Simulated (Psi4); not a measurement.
**LiCl (SMILES [Li][Cl]) at CCSD(T)/cc-pVTZ**

What is the energy change on altering one bond length of LiCl at CCSD(T)/cc-pVTZ? 

The calculation is run with Psi4 1.11.

2 further runs of the same task are left out: 2 that didn't finish.

**Experimental background.**

The values below are compiled in reference works and serve as a general check on a calculation, not as a fine test. They refer to the isolated molecule, not to the rock-salt crystal or to the dimer that is also present in the vapour.

The structure of the X ¹Σ⁺ ground state is known from molecular spectroscopy, with an equilibrium bond length r_e of 2.021 Å and a rotational constant B_e of 0.7065 cm⁻¹ [1]. A second compilation gives the equilibrium distance as 2.02 Å [6]. The rotational constant depends on the isotopic masses, and together with r_e it fits ⁷Li³⁵Cl.

The harmonic wavenumber ω_e of the same state is 643.3 cm⁻¹ [1]. A gas-phase Li–Cl stretch compiled from vibrational spectroscopy is put at 643 cm⁻¹ [8], which is the same number after rounding.

The electric dipole moment is listed as 7.09 D [6], 7.13 D [7] and 23.80 × 10⁻³⁰ C m [2], the last being equivalent to about 7.1 D. The two values in debye differ by 0.04 D.

For the bond energy, the compiled values are 469 kJ/mol, described as D_e for dissociation to neutral atoms [2], 464 kJ/mol [3] and 112 kcal/mol [4]. The two values in kJ/mol differ by 5 kJ/mol, and the third, once converted, lies close to the higher of them.

The first ionisation energy of the monomer is 9.57 eV [5].

One value is doubtful as labelled: a stretch of 641 cm⁻¹, described as the fundamental [2]. Anharmonicity places the fundamental of LiCl roughly 9 cm⁻¹ below ω_e, whereas this value is only about 2 cm⁻¹ below, so it is probably a harmonic constant.

Sources

[1] a printed reference work, on spectroscopic constants of diatomic molecules
[2] a printed reference work, on ionic bonding in gas-phase alkali halide molecules
[3] a printed reference work, on melting points, boiling points and bond dissociation energies
[4] a printed reference work, on polar covalence and bond energies of gaseous halides
[5] a printed reference work, on gas-phase ionization energies and ion thermochemistry of chlorine compounds
[6] a printed reference work, on thermodynamic properties and molecular dipole moments tables
[7] a printed reference work, on bond lengths and dipole moments of small molecules
[8] a printed reference work, on vibrational frequencies versus valence and coordination number

This is context; the session makes no direct comparison.

## (1) Starting point

The species is LiCl (2 atoms), meant as a singlet with charge 0. As SMILES, `[Li][Cl]`. The shape is that of a PBE0-D4/def2-TZVP optimisation.

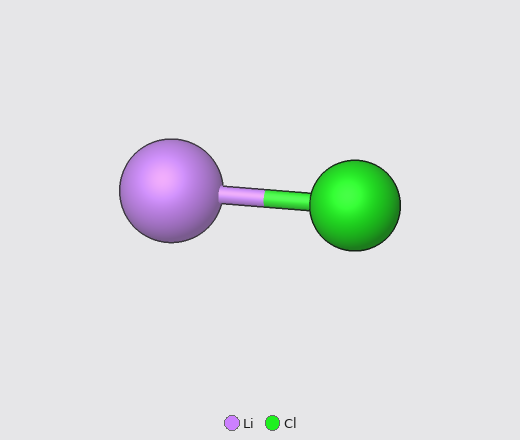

Viewed from a chosen angle; lithium purple, chlorine green.

## (2) The energy at CCSD(T)/cc-pVTZ

File clli.xyz:

```xyz
2
ClLi
Li     0.857060    -0.306110     0.430800
Cl    -0.857060     0.306110    -0.430800
```

File run.py:

```python
import psi4

psi4.set_memory('2200 MB')
psi4.set_num_threads(1)
psi4.set_output_file('psi4.out', False)

with open('clli.xyz') as f:
    atoms = ''.join(f.readlines()[2:])
molecule = psi4.geometry('0 1\n' + atoms + 'symmetry c1\nno_reorient\nno_com')

psi4.set_options(dict(basis='cc-pVTZ', puream=True, e_convergence=1e-09, d_convergence=1e-08, scf_type='pk', num_frozen_docc=5))

e_tot, wfn = psi4.energy('ccsd(t)', return_wfn=True)
print('E =', round(e_tot, 9))
```

Command:

```bash
$ python run.py
```

psi4.out:

```text
[...]
  Running in c1 symmetry.
[...]
  Nuclear repulsion =   13.401573267131239
[...]
  Multiplicity = 1
[...]
  Nalpha       = 10
  Nbeta        = 10
[...]
    Number of basis functions: 64
[...]
   @RHF iter   1:  -467.00525251512488   -4.65347e-01   4.33760e-03 ADIIS/DIIS
[...]
   @RHF iter   9:  -467.05106990454203   -1.26192e-11   6.68302e-09 DIIS
[...]
    Orbital Energies [Eh]
    ---------------------
    Doubly Occupied:
       1A   -104.727198     2A    -10.453538     3A     -7.919700
       4A     -7.919441     5A     -7.919441     6A     -2.479784
       7A     -0.971983     8A     -0.407260     9A     -0.379150
      10A     -0.379150
[...]
  @RHF Final Energy:  -467.05106990454203
   => Energetics <=
    Nuclear Repulsion Energy =             13.4015732671312389
    One-Electron Energy =                -673.7919990367430501
    Two-Electron Energy =                 193.3393558650698196
    Total Energy =                       -467.0510699045420324
[...]
 Multipole Moments:
 ------------------------------------------------------------------------------------
     Multipole            Electronic (a.u.)      Nuclear  (a.u.)        Total (a.u.)
 ------------------------------------------------------------------------------------
 L = 1.  Multiply by 2.5417464519 to convert [e a0] to [Debye]
 Dipole X            :         25.0739501          -22.6745214            2.3994287
 Dipole Y            :         -8.9554837            8.0984969           -0.8569868
 Dipole Z            :         12.6033857          -11.3973162            1.2060695
 Magnitude           :                                                    2.8189161
[...]
      * MP2 total energy                      = -467.264850065880921
[...]
      * CCSD total energy                     = -467.283030826504842
[...]
      * CCSD(T) total energy                  = -467.291327563280902
```

The script printed:

```text
E = -467.291327563
```

Run time: 48 s. Hardware: 1 thread of Intel Xeon at 2.50GHz (Skylake/Cascade Lake), shared host; peak memory 0.45 GiB.

## (3) The distorted shape

File run.py:

```python
import numpy as np
from ase.calculators.psi4 import Psi4
from ase import Atoms

atoms = Atoms(['Li', 'Cl'], positions=[
    [2.228328, -0.795876, 1.120066],
    [-0.857060, 0.306110, -0.430800],
])
calc = Psi4(atoms=atoms, method='ccsd(t)', basis='cc-pVTZ', memory='2200MB', num_threads=1, charge=0, multiplicity=1, label='clli')
calc.psi4.set_options({'puream': True, 'e_convergence': 1e-09, 'd_convergence': 1e-08, 'scf_type': 'pk', 'num_frozen_docc': 5})
atoms.calc = calc

print(f'energy: {atoms.get_potential_energy():.6f} eV')
```

Command:

```bash
$ python run.py
```

clli.dat:

```text
[...]
  Running in c1 symmetry.
[...]
  Nuclear repulsion =    7.445385982733057
[...]
  Multiplicity = 1
[...]
  Nalpha       = 10
  Nbeta        = 10
[...]
    Number of basis functions: 64
[...]
   @RHF iter   1:  -466.90491053362507   -4.50496e-01   4.47178e-03 DIIS/ADIIS
[...]
   @RHF iter  10:  -466.96210742167989   -7.33280e-12   3.31562e-09 DIIS
[...]
    Orbital Energies [Eh]
    ---------------------
    Doubly Occupied:
       1A   -104.655042     2A    -10.379496     3A     -7.845586
       4A     -7.845288     5A     -7.845288     6A     -2.619612
       7A     -0.882468     8A     -0.299318     9A     -0.298923
      10A     -0.298923
[...]
  @RHF Final Energy:  -466.96210742167989
   => Energetics <=
    Nuclear Repulsion Energy =              7.4453859827330566
    One-Electron Energy =                -662.8750981453180202
    Two-Electron Energy =                 188.4676047409051591
    Total Energy =                       -466.9621074216798888
[...]
 Multipole Moments:
 ------------------------------------------------------------------------------------
     Multipole            Electronic (a.u.)      Nuclear  (a.u.)        Total (a.u.)
 ------------------------------------------------------------------------------------
 L = 1.  Multiply by 2.5417464519 to convert [e a0] to [Debye]
 Dipole X            :          7.0662904           -1.9949717            5.0713186
 Dipole Y            :         -2.5238165            0.7125298           -1.8112867
 Dipole Z            :          3.5518610           -1.0027698            2.5490913
 Magnitude           :                                                    5.9579274
[...]
      * MP2 total energy                      = -467.174478020504523
[...]
      * CCSD total energy                     = -467.192179905548244
[...]
      * CCSD(T) total energy                  = -467.200531914021894
```

The script printed:

```text
energy: -12713.174025 eV
```

Wall time 73 s (1 thread of Intel Xeon at 2.50GHz (Skylake/Cascade Lake), shared host); peak memory 0.48 GiB.

## (4) What came out

Level: CCSD(T)/cc-pVTZ, 5 core orbitals frozen.

| quantity | value |
| --- | --- |
| first shape: total energy | -467.29133 Eh |
| first shape: HOMO energy (Hartree–Fock orbitals) | -10.32 eV |
| first shape: LUMO energy (Hartree–Fock orbitals) | -0.26 eV |
| first shape: HOMO–LUMO gap (Hartree–Fock orbitals) | 10.05 eV |
| first shape: correlation energy (5 core orbitals frozen) | -240.3 mEh |
| first shape: (T) correction | -8.30 mEh |
| first shape: T1 diagnostic | 0.006 |
| distorted shape: total energy | -467.20053 Eh |
| distorted shape: HOMO energy (Hartree–Fock orbitals) | -8.13 eV |
| distorted shape: LUMO energy (Hartree–Fock orbitals) | -1.63 eV |
| distorted shape: HOMO–LUMO gap (Hartree–Fock orbitals) | 6.50 eV |
| distorted shape: correlation energy (5 core orbitals frozen) | -238.4 mEh |
| distorted shape: (T) correction | -8.35 mEh |
| distorted shape: T1 diagnostic | 0.012 |
| energy change with the Li1–Cl2 bond stretched from 2.014 to 3.625 Å | 2.471 eV |

With the Li1–Cl2 bond stretched from 2.014 to 3.625 Å the energy rises by 2.47 eV (238 kJ/mol). The first shape isn't relaxed at this level, so the change isn't measured from a minimum. The triples (first shape) make up 3.5 % of the correlation energy. The triples (distorted shape) make up 3.5 % of the correlation energy.
